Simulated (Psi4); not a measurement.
**CuF (SMILES [F][Cu]), step by step**

Aim: a geometry optimisation (singlet CuF, MP2/def2-SVPD), then the energy (doublet CuF+, UMP2/def2-SVPD), then a structure relaxation (doublet CuF+, UMP2/def2-SVPD), then the energy (doublet CuF−, UMP2/def2-SVPD), then a structure relaxation (doublet CuF−, UMP2/def2-SVPD) of CuF. 

Program for the calculation: Psi4 1.11.

**What is known from experiment.**

The values describe the isolated diatomic molecule, in its X ¹Σ⁺ ground state, and all come from reference works.

The equilibrium bond length is given as 1.745 Å [2] and 1.743 Å [3], both from spectroscopy. A third compilation has 1.749 Å [4], an old value that later measurements have replaced with one near 1.745 Å. The first two are equilibrium distances, so they can be set directly beside the minimum of a computed potential curve, to within a few thousandths of an ångström.

The harmonic stretching frequency is 621.55 cm⁻¹ in one compilation [2] and 622.65 cm⁻¹ for ⁶³Cu¹⁹F in another [3]. Both compare with a computed harmonic frequency, without an anharmonic correction; agreement closer than one or two cm⁻¹ carries no weight.

The bond energy is the least settled quantity. One source gives an experimental value of 103 kcal/mol [5], another 88 ± 10 kcal/mol [4]. The lower figure is old, and later measurements are higher, so 103 kcal/mol is the better reference, though only for a coarse check.

The first ionization energy is 10.15 ± 0.02 eV, from work of 1980 [1]. It is best compared with the difference in total energy between the cation and the neutral molecule, not with an orbital energy.

Sources

[1] a printed reference work, on gas-phase ionization energies and ion formation enthalpies
[2] a printed reference work, on spectroscopic constants of ground-state diatomic molecules
[3] a printed reference work, on spectroscopic constants of diatomic molecules
[4] a printed reference work, on bonding in diatomic transition metal molecules
[5] a printed reference work, on polar covalence and bond energies of gaseous halides

This is context; the session makes no direct comparison.

## Step 1: The structure to begin with

CuF has 2 atoms, charge 0, and is taken as a singlet. SMILES: `[F][Cu]`. The shape is that of a PBE0-D4/def2-TZVP optimisation. The run starts from this shape.

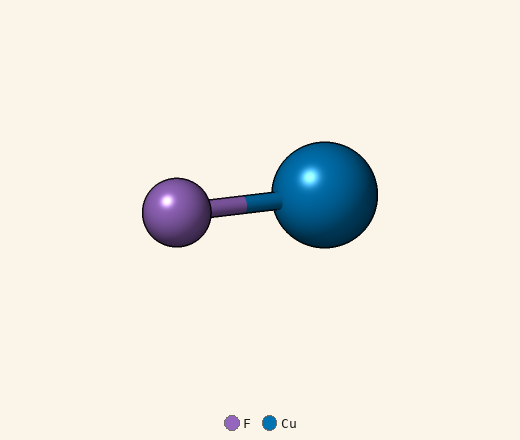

Viewed from a chosen angle; fluorine purple, copper blue.

## Step 2: A geometry optimisation at MP2/def2-SVPD (density fitting, density fitting for correlation) (run 1)

job.py

```python
import psi4

psi4.set_memory(1600000000)
psi4.set_num_threads(1)
psi4.core.set_output_file('output.dat', False)

mol = psi4.geometry("""
0 1
F
Cu 1 1.764692
units angstrom
symmetry c1
""")

psi4.set_options({
    'num_frozen_docc': 6,
})

result, w = psi4.optimize("mp2/def2-SVPD", molecule=mol, return_wfn=True)
print(f'mp2/def2-SVPD energy: {result:.10f} Eh')
print(mol.to_string(dtype='xyz', units='Angstrom'))
for k, v in sorted(psi4.core.scalar_variables().items()):
    print(f'{k:45s} {v:18.10f}')
```

On the command line:

```console
$ python job.py
```

output.dat (excerpt; [...] marks lines left out):

```text
[...]
  Running in c1 symmetry.
[...]
  Nuclear repulsion =   78.265925150037518
[...]
  Multiplicity = 1
[...]
  Nalpha       = 19
  Nbeta        = 19
[...]
    Number of basis functions: 57
[...]
   @DF-RHF iter   1: -1736.43432731785629   -2.38208e+00   3.46320e-02 DIIS/ADIIS
[...]
   @DF-RHF iter  12: -1738.07379546701281   -2.27374e-13   3.02722e-11 DIIS
[...]
  @DF-RHF Final Energy: -1738.07379546701281
   => Energetics <=
    Nuclear Repulsion Energy =             77.4833689279438147
    One-Electron Energy =               -2584.7661582143482519
    Two-Electron Energy =                 769.2089938193915941
    Total Energy =                      -1738.0737954670125873
[...]
 Multipole Moments:
 ------------------------------------------------------------------------------------
     Multipole            Electronic (a.u.)      Nuclear  (a.u.)        Total (a.u.)
 ------------------------------------------------------------------------------------
 L = 1.  Multiply by 2.5417464519 to convert [e a0] to [Debye]
 Dipole X            :         -0.0000000            0.0000000           -0.0000000
 Dipole Y            :         -0.0000000            0.0000000           -0.0000000
 Dipole Z            :          3.2818221           -0.6336917            2.6481304
 Magnitude           :                                                    2.6481304
[...]
  -Total Gradient:
     Atom            X                  Y                   Z
    ------   -----------------  -----------------  -----------------
       1       -0.000000000000     0.000000000000     0.000102919920
       2        0.000000000000    -0.000000000000    -0.000102919907
[...]
    Final optimized geometry and variables:
    Molecular point group: c1
    Full point group: C_inf_v
    Geometry (in Angstrom), charge = 0, multiplicity = 1:
    F
    CU            1    1.782515
[set-up sections that repeat, and orbital energies of the middle runs, are left out above]
```

On the terminal:

```text
Some dependencies such as QCElemental have not yet finished migration to pydantic v2. If issues are encountered please downgrade pydantic or upgrade QCElemental as appropriate
Optimizer: Optimization complete!
mp2/def2-SVPD energy: -1738.6664308178 Eh
2
0 1 CuF
F                     0.000000000000     0.000000000000    -1.369164854266
Cu                    0.000000000000     0.000000000000     0.413349947243

CURRENT CORRELATION ENERGY                         -0.5926353508
CURRENT ENERGY                                  -1738.6664308178
CURRENT REFERENCE ENERGY                        -1738.0737954670
CUSTOM SCS-MP2 CORRELATION ENERGY                  -0.5383118089
CUSTOM SCS-MP2 TOTAL ENERGY                     -1738.6121072759
DD SOLVATION ENERGY                                 0.0000000000
HF KINETIC ENERGY                                1737.5485245736
HF POTENTIAL ENERGY                             -3475.6223200407
HF TOTAL ENERGY                                 -1738.0737954670
HF VIRIAL RATIO                                     2.0003023057
MP2 CORRELATION ENERGY                             -0.5926353508
MP2 DOUBLES ENERGY                                 -0.5926353508
MP2 OPPOSITE-SPIN CORRELATION ENERGY               -0.3931923369
MP2 SAME-SPIN CORRELATION ENERGY                   -0.1994430139
MP2 SINGLES ENERGY                                 -0.0000000000
MP2 TOTAL ENERGY                                -1738.6664308178
NUCLEAR REPULSION ENERGY                           77.4833689279
ONE-ELECTRON ENERGY                             -2584.7661582143
OPTIMIZATION ITERATIONS                             3.0000000000
PCM POLARIZATION ENERGY                             0.0000000000
PE ENERGY                                           0.0000000000
SCF ITERATION ENERGY                            -1738.0737954670
SCF ITERATIONS                                     12.0000000000
SCF TOTAL ENERGY                                -1738.0737954670
SCS-MP2 CORRELATION ENERGY                         -0.5383118089
SCS-MP2 TOTAL ENERGY                            -1738.6121072759
TWO-ELECTRON ENERGY                               769.2089938194
```

It took 6.6 s on 1 thread of Intel Xeon Platinum 8259CL at 2.50GHz (Skylake/Cascade Lake), shared host; peak memory 0.25 GiB.

The path in brief:

```csv
step,energy from the first frame kept (eV),largest force (eV/Å)
0,0.0000,0.3331
1,-0.0026,0.1131
2,-0.0030,0.0053
```

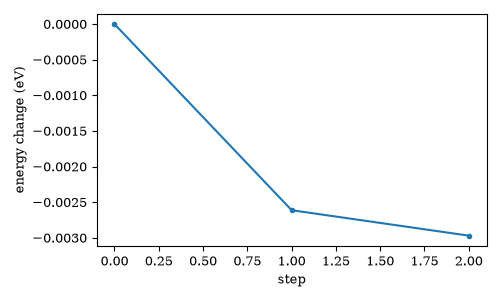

Energy along the run.

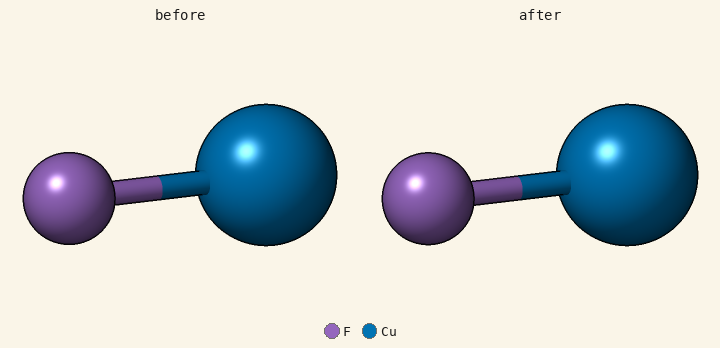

Before and after, at one scale.

After the run. Bond lengths: F1–Cu2 1.783 Å.

## Step 3: The doublet cation: a single-point energy at UMP2/def2-SVPD (density fitting, density fitting for correlation) (run 2)

cuf.in

```
memory 1600 MB

molecule {
  1 2
  F      1.44122231    -0.51610877     0.72363471
  Cu    -1.42585127     0.51060400    -0.71591518
  units au
  symmetry c1
}

set globals {
  basis           def2-SVPD
  reference       uhf
  num_frozen_docc 6
}

energy_value, wavefunction = energy('mp2', return_wfn=True)
```

On the command line:

```console
$ psi4 -n 1 cuf.in cuf.out
```

cuf.out (excerpt; [...] marks lines left out):

```text
[...]
  Running in c1 symmetry.
[...]
  Nuclear repulsion =   77.483372774603694
[...]
  Multiplicity = 2
[...]
  Nalpha       = 19
  Nbeta        = 18
[...]
    Number of basis functions: 57
[...]
   @DF-UHF iter   1: -1735.98857218125067   -1.95934e+00   3.58920e-02 ADIIS/DIIS
[...]
   @DF-UHF iter  17: -1737.71686657111172   -4.54747e-12   8.25311e-09 DIIS
[...]
   @S^2 Observed:                7.955273844E-01
[...]
  @DF-UHF Final Energy: -1737.71686657111172
   => Energetics <=
    Nuclear Repulsion Energy =             77.4833727746036942
    One-Electron Energy =               -2568.6082131621205917
    Two-Electron Energy =                 753.4079738164051605
    Total Energy =                      -1737.7168665711119502
  UHF NO Occupations:
  HONO-2 :   17  A 1.9990265
  HONO-1 :   18  A 1.9789420
[...]
```

Wall time 2.5 s (1 thread of Intel Xeon Platinum 8259CL at 2.50GHz (Skylake/Cascade Lake), shared host); peak memory 0.21 GiB.

(Continued in part 2 of 3.)
